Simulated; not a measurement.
# ZnS (P6_3mc): from the first guess to the electronic structure

Task: find the zero-pressure cell of ZnS (P6_3mc) and describe its electrons.

Method: DFT PBE, scalar-relativistic, plane waves, PAW.

2 further runs of the same task are left out: 2 set aside as unsound or not needed. Runs told in other sessions of the task aren't counted.

**What was measured.**

From a printed reference work, data compilation, for a bulk crystal of ZnS at 300 K: lattice constant c 6.2576 Å.

A printed reference work, monograph reports, for a bulk crystal of ZnS at 4 K: band gap 3.911 eV (direct).

The runs below are set against these values where they give the same quantity.

**1. The structure to begin with**

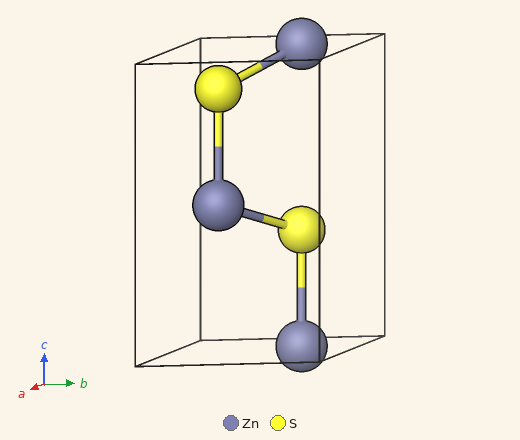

Start, viewed slightly off an axis; zinc blue, sulfur yellow. Atoms on the faces are drawn again on the opposite ones.

Coordinates:

```
CELL_PARAMETERS angstrom
3.82366 0.00000 0.00000
-1.91183 3.31139 0.00000
0.00000 0.00000 6.25471
ATOMIC_POSITIONS crystal
Zn 0.33333 0.66667 0.00000
Zn 0.66667 0.33333 0.50000
S 0.33333 0.66667 0.38500
S 0.66667 0.33333 0.88500
```

**2. Full relaxation**

input.yaml reads:

```yaml
crystal:
  lattice:
    - [3.8236600001, 0.0, 0.0]
    - [-1.9118300001, 3.3113866955, 0.0]
    - [0.0, 0.0, 6.2547111156]
  atoms:
    - { symbol: Zn, position: [0.3333333333, 0.6666666667, 0.0] }
    - { symbol: Zn, position: [0.6666666667, 0.3333333333, 0.5] }
    - { symbol: S, position: [0.3333333333, 0.6666666667, 0.385] }
    - { symbol: S, position: [0.6666666667, 0.3333333333, 0.885] }
basis:
  ecutwfc: 420
  ecutrho_ratio: 4
kpoints:
  mp_grid: { grid: [10, 10, 6] }
hamiltonian:
  xc: pbe
scf:
  occupations: { method: gaussian, width: 0.05 }
output:
  forces: true
  stress: true
  eigenvalues: true
relax:
  f_tol: 0.01
  max_steps: 60
  cell: { stress_tol: 0.04 }
```

Started as:

```bash
$ dft run input.yaml --threads 4 --pin off --max-ram 7168MiB --backend cpu --events-out ev --progress --plain --runs-dir out
```

Output:

```text
Warning: RAYON_NUM_THREADS=4 ignored (pool sized by the plan → 4); use --threads N
Engine: dft, aarch64-unknown-linux-gnu
Pseudopotentials: kind: paw
Pseudopotential: Zn, paw, valence charge 12, recommended cutoff 420 eV (normal), Zn.paw
Pseudopotential: S, paw, valence charge 6, recommended cutoff 420 eV (normal), S.paw
Functional definition: PBE
  parameter kappa = 0.804
  parameter beta = 0.06672455060314922
  exchange = pbe_x(kappa = kappa, mu = beta*pi^2/3)
  correlation = pbe_c(beta = beta)
Crystal: 4 atoms, lattice volume = 79.195 Å³
Basis set: ecut = 420 eV, 1545 PW (Γ), exchange–correlation on 54×54×90 points (8 copies of the dense FFT grid, shifted against one another)
Bands: 22, of which v1, the nominal top of the filled ones, is band 18 counted from 1 (17 counted from 0)
Symmetry: 12 space group operations
Space group: P63mc (ITA 186), of the structure as read, at distance tolerance 4.3e-5 Å
k-points: 56 of 600 (time reversal used)
Non-local potential: Zn, projectors of the file, l = 0: 2, l = 1: 2, l = 2: 3, l = 3: 1
Non-local potential: S, projectors of the file, l = 0: 2, l = 1: 2, l = 2: 2
PAW form: soft (Blöchl's): semilocal exchange-correlation on the pseudo side does not see the compensation charge
PAW one-centre angular grid: Zn, 590 points (default); XC on 64 Gauss nodes
PAW one-centre angular grid: S, 110 points (default); XC on 64 Gauss nodes
Initial density: superposition of atomic densities (neutral atoms: chi_scale 0, normalization atom), corrected by the library's trained network
Initial wavefunctions: pseudopotential atomic-orbital guess
Functional: x = pbe(κ = 0.804, μ = 0.2195149727645171), c = pbe(β = 0.06672455060314922)
SCF iter   1: F=—  HF=-8445.429661 eV  |F-HF|=—  |Δ(HF+E_count)|=         —  Δρ=5.19e-4  dr2=1.99e-4  ethr=1.77e-3  ⟨swp⟩=5.5  Hψ=5725  notcnv=0
preconditioner: auto → Resta (q_TF=auto, 2.392 Å⁻¹)  ε∞=6.6  [insulator: Δε(μ)=2.195 eV  Ē_g=10.622 eV  σ=0.050 eV  W_gap=1.00  n_scr=22 (ndim 8)  ℏωp=25.0 eV  f_vac=0.041  D(μ)=0.00/eV (n_scr^D=0)  ε∞_Penn≈6.6]
SCF iter   2: F=—  HF=-8445.430213 eV  |F-HF|=—  |Δ(HF+E_count)|=   5.52e-4  Δρ=4.38e-4  dr2=1.19e-4  ethr=5.52e-7  ⟨swp⟩=2.8  Hψ=2998  notcnv=0
SCF iter   3: F=—  HF=-8445.430291 eV  |F-HF|=—  |Δ(HF+E_count)|=   7.83e-5  Δρ=1.42e-4  dr2=1.31e-5  ethr=3.32e-7  ⟨swp⟩=2.0  Hψ=2133  notcnv=0
SCF iter   4: F=—  HF=-8445.430233 eV  |F-HF|=—  |Δ(HF+E_count)|=   5.79e-5  Δρ=7.36e-5  dr2=4.66e-6  ethr=3.63e-8  ⟨swp⟩=2.0  Hψ=2240  notcnv=0
SCF iter   5: F=—  HF=-8445.430232 eV  |F-HF|=—  |Δ(HF+E_count)|=   6.98e-7  Δρ=2.86e-5  dr2=5.87e-7  ethr=1.29e-8  ⟨swp⟩=2.0  Hψ=1999  notcnv=0
SCF iter   6: F=-8445.430233 eV  HF=-8445.430233 eV  |F-HF|=8.00e-9  |Δ(HF+E_count)|=   4.12e-7  Δρ=1.25e-5  dr2=9.49e-8  ethr=2.78e-10  ⟨swp⟩=2.6  Hψ=4902  notcnv=0
SCF 1 converged in 6 iterations: F = -8445.430233 eV  dr2 = 9.49e-8
relax step   1: F+E_penalty+E_count = -8445.43023291 eV  Δ(F+E_penalty+E_count) = +0.000e0 eV  max|allowed force component| = 3.075e-1 eV/Å  Δτ_max = 0.0000 Å  P = +1.560 GPa  Ω = 79.195 Å³  (6 SCF iters, dr2 threshold 1.00e-7 eV, accepted)
Crystal: 4 atoms, lattice volume = 80.130 Å³
Initial density: handed on by an earlier stage of this run
Initial wavefunctions: those handed on with the density
iter 1 solved again at ethr=2.34e-6 eV; its pass at ethr=3.10e-3 eV (dr2=8.42e-4 eV) is discarded
SCF iter   1: F=—  HF=-8445.446439 eV  |F-HF|=—  |Δ(HF+E_count)|=         —  Δρ=1.27e-3  dr2=7.31e-4  ethr=2.34e-6  ⟨swp⟩=2.0  Hψ=6616  notcnv=0
preconditioner: auto → Resta (q_TF=auto, 2.388 Å⁻¹)  ε∞=6.5  [insulator: Δε(μ)=2.138 eV  Ē_g=10.569 eV  σ=0.050 eV  W_gap=1.00  n_scr=22 (ndim 8)  ℏωp=24.9 eV  f_vac=0.043  D(μ)=0.00/eV (n_scr^D=0)  ε∞_Penn≈6.5]
SCF iter   2: F=—  HF=-8445.446293 eV  |F-HF|=—  |Δ(HF+E_count)|=   1.46e-4  Δρ=6.37e-4  dr2=2.08e-4  ethr=2.03e-6  ⟨swp⟩=2.0  Hψ=2079  notcnv=0
SCF iter   3: F=—  HF=-8445.446220 eV  |F-HF|=—  |Δ(HF+E_count)|=   7.30e-5  Δρ=2.72e-4  dr2=3.60e-5  ethr=5.78e-7  ⟨swp⟩=2.3  Hψ=2272  notcnv=0
SCF iter   4: F=—  HF=-8445.446208 eV  |F-HF|=—  |Δ(HF+E_count)|=   1.20e-5  Δρ=8.59e-5  dr2=8.05e-6  ethr=1.00e-7  ⟨swp⟩=2.0  Hψ=2128  notcnv=0
SCF iter   5: F=—  HF=-8445.446211 eV  |F-HF|=—  |Δ(HF+E_count)|=   2.56e-6  Δρ=2.16e-5  dr2=6.37e-7  ethr=2.24e-8  ⟨swp⟩=2.5  Hψ=2357  notcnv=0
SCF iter   6: F=-8445.446212 eV  HF=-8445.446211 eV  |F-HF|=6.94e-8  |Δ(HF+E_count)|=   7.87e-7  Δρ=5.52e-6  dr2=3.75e-8  ethr=1.11e-9  ⟨swp⟩=5.0  Hψ=5535  notcnv=0
SCF 2 converged in 6 iterations: F = -8445.446212 eV  dr2 = 3.75e-8
relax step   2: F+E_penalty+E_count = -8445.44621156 eV  Δ(F+E_penalty+E_count) = -1.598e-2 eV  max|allowed force component| = 2.147e-1 eV/Å  Δτ_max = 0.0117 Å  P = +0.630 GPa  Ω = 80.130 Å³  energy of the carried Pulay correction = -3.849e-4 eV  (6 SCF iters, dr2 threshold 4.00e-7 eV, accepted)
Crystal: 4 atoms, lattice volume = 80.797 Å³
Basis set: ecut = 420 eV, 1581 PW (Γ), exchange–correlation on 54×54×90 points (8 copies of the dense FFT grid, shifted against one another)
iter 1 solved again at ethr=6.42e-6 eV; its pass at ethr=3.10e-3 eV (dr2=2.31e-3 eV) is discarded
SCF iter   1: F=—  HF=-8445.457522 eV  |F-HF|=—  |Δ(HF+E_count)|=         —  Δρ=2.22e-3  dr2=2.26e-3  ethr=6.42e-6  ⟨swp⟩=2.0  Hψ=6806  notcnv=0
preconditioner: auto → Resta (q_TF=auto, 2.384 Å⁻¹)  ε∞=6.5  [insulator: Δε(μ)=2.071 eV  Ē_g=10.529 eV  σ=0.050 eV  W_gap=1.00  n_scr=22 (ndim 8)  ℏωp=24.8 eV  f_vac=0.042  D(μ)=0.00/eV (n_scr^D=0)  ε∞_Penn≈6.5]
SCF iter   2: F=—  HF=-8445.456954 eV  |F-HF|=—  |Δ(HF+E_count)|=   5.68e-4  Δρ=1.12e-3  dr2=6.16e-4  ethr=6.29e-6  ⟨swp⟩=2.0  Hψ=1992  notcnv=0
SCF iter   3: F=—  HF=-8445.456871 eV  |F-HF|=—  |Δ(HF+E_count)|=   8.29e-5  Δρ=2.64e-4  dr2=4.08e-5  ethr=1.71e-6  ⟨swp⟩=2.1  Hψ=1962  notcnv=0
SCF iter   4: F=—  HF=-8445.456807 eV  |F-HF|=—  |Δ(HF+E_count)|=   6.45e-5  Δρ=1.68e-4  dr2=1.80e-5  ethr=1.13e-7  ⟨swp⟩=2.0  Hψ=2128  notcnv=0
SCF iter   5: F=—  HF=-8445.456803 eV  |F-HF|=—  |Δ(HF+E_count)|=   4.00e-6  Δρ=4.19e-5  dr2=1.78e-6  ethr=5.00e-8  ⟨swp⟩=2.2  Hψ=1988  notcnv=0
SCF iter   6: F=-8445.456804 eV  HF=-8445.456804 eV  |F-HF|=8.90e-8  |Δ(HF+E_count)|=   9.04e-7  Δρ=9.51e-6  dr2=9.89e-8  ethr=1.11e-9  ⟨swp⟩=5.3  Hψ=5545  notcnv=0
SCF 3 converged in 6 iterations: F = -8445.456804 eV  dr2 = 9.89e-8
relax step   3: F+E_penalty+E_count = -8445.45680361 eV  Δ(F+E_penalty+E_count) = -1.059e-2 eV  max|allowed force component| = 5.555e-4 eV/Å  Δτ_max = 0.0216 Å  P = -0.052 GPa  Ω = 80.797 Å³  energy of the carried Pulay correction = -6.567e-4 eV  (6 SCF iters, dr2 threshold 4.00e-7 eV, accepted)
Crystal: 4 atoms, lattice volume = 80.748 Å³
iter 1 solved again at ethr=8.06e-9 eV; its pass at ethr=3.10e-3 eV (dr2=2.90e-6 eV) is discarded
SCF iter   1: F=—  HF=-8445.456918 eV  |F-HF|=—  |Δ(HF+E_count)|=         —  Δρ=1.01e-4  dr2=4.61e-6  ethr=8.06e-9  ⟨swp⟩=3.0  Hψ=7471  notcnv=0
preconditioner: auto → Resta (q_TF=auto, 2.385 Å⁻¹)  ε∞=6.5  [insulator: Δε(μ)=2.078 eV  Ē_g=10.530 eV  σ=0.050 eV  W_gap=1.00  n_scr=22 (ndim 8)  ℏωp=24.8 eV  f_vac=0.041  D(μ)=0.00/eV (n_scr^D=0)  ε∞_Penn≈6.5]
SCF iter   2: F=—  HF=-8445.456853 eV  |F-HF|=—  |Δ(HF+E_count)|=   6.54e-5  Δρ=5.51e-5  dr2=1.59e-6  ethr=8.06e-9  ⟨swp⟩=2.0  Hψ=2234  notcnv=0
SCF iter   3: F=—  HF=-8445.456853 eV  |F-HF|=—  |Δ(HF+E_count)|=   1.89e-7  Δρ=2.19e-5  dr2=2.28e-7  ethr=4.42e-9  ⟨swp⟩=2.0  Hψ=2210  notcnv=0
SCF iter   4: F=-8445.456853 eV  HF=-8445.456853 eV  |F-HF|=1.99e-9  |Δ(HF+E_count)|=   1.28e-7  Δρ=5.42e-6  dr2=2.77e-8  ethr=1.17e-10  ⟨swp⟩=3.0  Hψ=5600  notcnv=0
SCF 4 converged in 4 iterations: F = -8445.456853 eV  dr2 = 2.77e-8
relax step   4: F+E_penalty+E_count = -8445.45685265 eV  Δ(F+E_penalty+E_count) = -4.904e-5 eV  max|allowed force component| = 5.068e-4 eV/Å  Δτ_max = 0.0008 Å  P = -0.008 GPa  Ω = 80.748 Å³  energy of the carried Pulay correction = -6.371e-4 eV  (4 SCF iters, dr2 threshold 4.21e-8 eV, accepted)
Initial wavefunctions: pseudopotential atomic-orbital guess (no wavefunctions were taken with the density)
iter 1 solved again at ethr=1.43e-7 eV; its pass at ethr=3.10e-3 eV (dr2=5.15e-5 eV) is discarded
SCF iter   1: F=—  HF=-8445.456305 eV  |F-HF|=—  |Δ(HF+E_count)|=         —  Δρ=2.48e-4  dr2=1.33e-6  ethr=1.43e-7  ⟨swp⟩=3.0  Hψ=9326  notcnv=0
preconditioner: auto → Resta (q_TF=auto, 2.385 Å⁻¹)  ε∞=6.5  [insulator: Δε(μ)=2.079 eV  Ē_g=10.530 eV  σ=0.050 eV  W_gap=1.00  n_scr=22 (ndim 8)  ℏωp=24.8 eV  f_vac=0.041  D(μ)=0.00/eV (n_scr^D=0)  ε∞_Penn≈6.5]
SCF iter   2: F=—  HF=-8445.457147 eV  |F-HF|=—  |Δ(HF+E_count)|=   8.42e-4  Δρ=1.31e-4  dr2=9.25e-7  ethr=3.70e-9  ⟨swp⟩=2.0  Hψ=2159  notcnv=0
SCF iter   3: F=—  HF=-8445.457434 eV  |F-HF|=—  |Δ(HF+E_count)|=   2.87e-4  Δρ=3.62e-5  dr2=3.94e-8  ethr=2.57e-9  ⟨swp⟩=2.0  Hψ=2079  notcnv=0
SCF iter   4: F=—  HF=-8445.457459 eV  |F-HF|=—  |Δ(HF+E_count)|=   2.51e-5  Δρ=2.10e-6  dr2=1.99e-9  ethr=1.09e-10  ⟨swp⟩=2.0  Hψ=2240  notcnv=0
SCF iter   5: F=—  HF=-8445.457459 eV  |F-HF|=—  |Δ(HF+E_count)|=   1.61e-8  Δρ=1.25e-6  dr2=4.73e-10  ethr=5.53e-12  ⟨swp⟩=2.0  Hψ=2118  notcnv=0
SCF iter   6: F=—  HF=-8445.457460 eV  |F-HF|=—  |Δ(HF+E_count)|=   6.76e-9  Δρ=5.39e-7  dr2=8.68e-11  ethr=1.32e-12  ⟨swp⟩=2.0  Hψ=2069  notcnv=0
SCF iter   7: F=-8445.457460 eV  HF=-8445.457460 eV  |F-HF|=2.00e-11  |Δ(HF+E_count)|=   4.35e-9  Δρ=8.86e-8  dr2=1.03e-11  ethr=1.00e-12  ⟨swp⟩=5.7  Hψ=5561  notcnv=0
SCF 5 converged in 7 iterations: F = -8445.457460 eV  dr2 = 1.03e-11
relax step   5: F+E_penalty+E_count = -8445.45745951 eV  Δ(F+E_penalty+E_count) = -6.069e-4 eV  max|allowed force component| = 4.555e-4 eV/Å  Δτ_max = 0.0000 Å  P = -0.009 GPa  Ω = 80.748 Å³  stress off target by 1.93e-2 GPa  SCF on the basis re-selected at this cell (its energy is not comparable with the rows above)  (7 SCF iters)
basis re-selected at this cell: Δ(F+E_penalty+E_count) = -6.069e-4 eV, ΔP = -0.001 GPa vs the last step (what re-selecting the basis moved, of the pressure what is left beyond the Pulay correction that the steps carried, after the strain that the cell walked since its last selection, with what the two solves' SCF thresholds leave and, on support functions, any second-order correction that the steps lacked; it is no measure of the basis error at this ecutwfc). This SCF's stress stands 1.93e-2 GPa from its target on what of the cell is left free (relax.cell.stress_tol is 4.00e-2 GPa) and its largest allowed force component is 4.56e-4 eV/Å (relax.f_tol is 1.00e-2 eV/Å): within both
SCF converged after 7 iterations
Free energy (F): -8445.457460 eV
Harris-Foulkes:  -8445.457460 eV  (|F-HF|=2.00e-11)
Internal energy: -8445.457460 eV  (E = F + TS)
E sigma→0 (E₀):  -8445.457460 eV
Fermi energy:    6.547766 eV
--- Per-component energies (eV) ---
  E_band       = 2.328154
  E_kinetic    = 475.621892
  E_local      = -4117.927760  (includes V_loc(G=0)·N_el)
  E_nonlocal   = 1285.946473
  E_hartree    = 1721.376209
  E_xc         = -468.197282
  E_vxc        = -278.299768  (∫ρ·V_xc dr)
  E_paw        = -4857.651428  (= ΣΔE_a)
  E_vpaw       = -805.764428  (= ΣTr[D̂ρ^β])
  E_aug_tail   = -0.000705  (compensation charges beyond the density's cutoff)
  E_ewald      = -2484.624857
  E_smearing   = -0.000000  (= −TS)
  E_closure    = -0.000000  (closes the sum)
  Σ components = -8445.457460   (vs F -8445.457460, Δ=0.00e0)
--- Forces (eV/Å), atoms counted from 1 ---
  atom   1  Zn    -0.00000000     0.00000000     0.00045608
  atom   2  Zn     0.00000000    -0.00000000     0.00045608
  atom   3  S     -0.00000000     0.00000000    -0.00045499
  atom   4  S      0.00000000    -0.00000000    -0.00045499
  max |Σ_I F_I| component: 2.19e-6 eV/Å
--- Stress (GPa, compression-positive) ---
       -0.019306       0.000000      -0.000000
       -0.000000      -0.019306      -0.000000
       -0.000000      -0.000000       0.012175
  P = ⅓ Tr σ = -0.0088 GPa (-0.088 kbar)
--- Band table (eV; the first three rows and the last of 56) ---
  k-point 0: bands = ["-7.5003", "-6.6098", "-0.7439", "-0.7324", "-0.7324", "-0.6540", "-0.6540", "-0.3129", "-0.3129", "-0.2406", "-0.2406", "-0.0885", "0.3441", "4.6523", "4.6523", "5.4351", "5.5079", "5.5079", "7.5868", "8.5540", "11.8123", "11.8123"]
  k-point 1: bands = ["-7.4491", "-6.6800", "-0.7467", "-0.7289", "-0.7289", "-0.6611", "-0.6611", "-0.3615", "-0.3068", "-0.3068", "-0.2441", "-0.2441", "0.8359", "4.7051", "4.7051", "4.8613", "5.4454", "5.4454", "8.0935", "8.6218", "11.8517", "11.8517"]
  k-point 2: bands = ["-7.3039", "-6.8623", "-0.7450", "-0.7180", "-0.7180", "-0.6790", "-0.6790", "-0.5987", "-0.2908", "-0.2908", "-0.2546", "-0.2546", "1.6879", "3.8065", "4.8524", "4.8524", "5.2789", "5.2789", "8.7967", "8.8032", "11.7352", "11.9916"]
  k-point 55: bands = ["-6.3893", "-6.3893", "-0.6195", "-0.6195", "-0.5668", "-0.5668", "-0.3981", "-0.3981", "-0.2979", "-0.2979", "0.0105", "0.0105", "0.9189", "0.9189", "2.6844", "2.6844", "4.2007", "4.2007", "9.9423", "9.9423", "11.8696", "11.8696"]
--- Relaxed structure (4 steps of the walk, 4 accepted, 1 SCFs on fresh bases) ---
  F+E_penalty+E_count = -8445.45745951 eV   max|allowed force component| = 4.555e-4 eV/Å   (the final SCF, on the basis selected at the relaxed cell)
  cell:  # Å, volume = 80.7485 Å³
    - [3.845747278823302, 2.903414227980307e-11, -7.145122911892076e-34]
    - [-1.9228736394367953, 3.330514839981339, 7.037761910729441e-34]
    - [-1.1687932425608324e-33, 2.150579566311932e-33, 6.304375676662949]
  atoms:
    - { symbol: Zn, position: [0.33333333333333326, 0.6666666666666666, 0.0052019376120593834] }
    - { symbol: Zn, position: [0.6666666666666665, 0.3333333333333333, 0.5052019376120594] }
    - { symbol: S, position: [0.33333333333333326, 0.6666666666666666, 0.3797980623879407] }
    - { symbol: S, position: [0.6666666666666665, 0.3333333333333333, 0.8797980623879408] }
```

It took 11 s on 4 threads of Arm Neoverse V2, shared host; peak memory 0.4 GiB.

The steps of the relaxation:

```
step  energy from step 1 (meV/atom)  largest force component (eV/Å)  pressure (GPa)  volume (Å³/atom)
   1                            0.0                           0.308            1.56            19.799
   2                           -4.0                           0.215            0.63            20.032
   3                           -6.6                           0.001           -0.05            20.199
   4                           -6.7                           0.001           -0.01            20.187
   5                           -6.8                           0.000           -0.01            20.187
```

Step 1 is the start. Step 5 repeats the geometry before it on a plane-wave basis chosen anew for the final cell, which shifts the energy by -0.2 meV/atom. The run keeps the 12 symmetry operations that it found, so it can't reach a distortion that breaks them.

In short: volume 20.187 Å³/atom, pressure -0.01 GPa, gap on the mesh 2.08 eV.

**3. The cell, before and after**

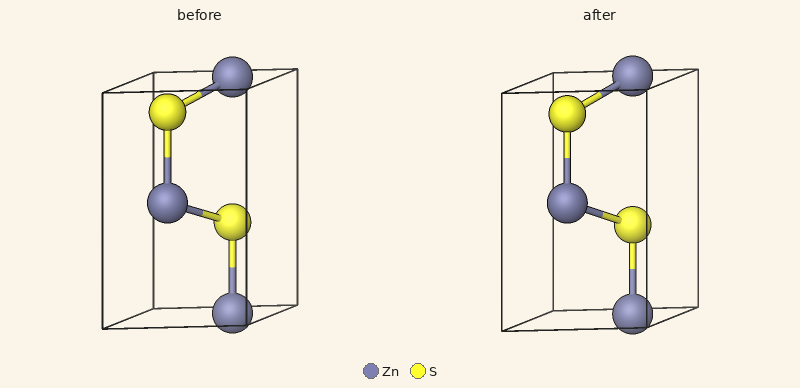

Before and after, drawn at the same scale.

How the cell compares, before and after:

| cell as typed | before | after | change |
| --- | --- | --- | --- |
| a (Å) | 3.824 | 3.846 | +0.6 % |
| b (Å) | 3.824 | 3.846 | +0.6 % |
| c (Å) | 6.255 | 6.304 | +0.8 % |
| volume (Å³/atom) | 19.799 | 20.187 | +2.0 % |
| shortest distance (Å) | 2.322 | 2.357 | +1.5 % |
| space group | P6_3mc | P6_3mc | same |

(Part 1 of 2 ends here.)
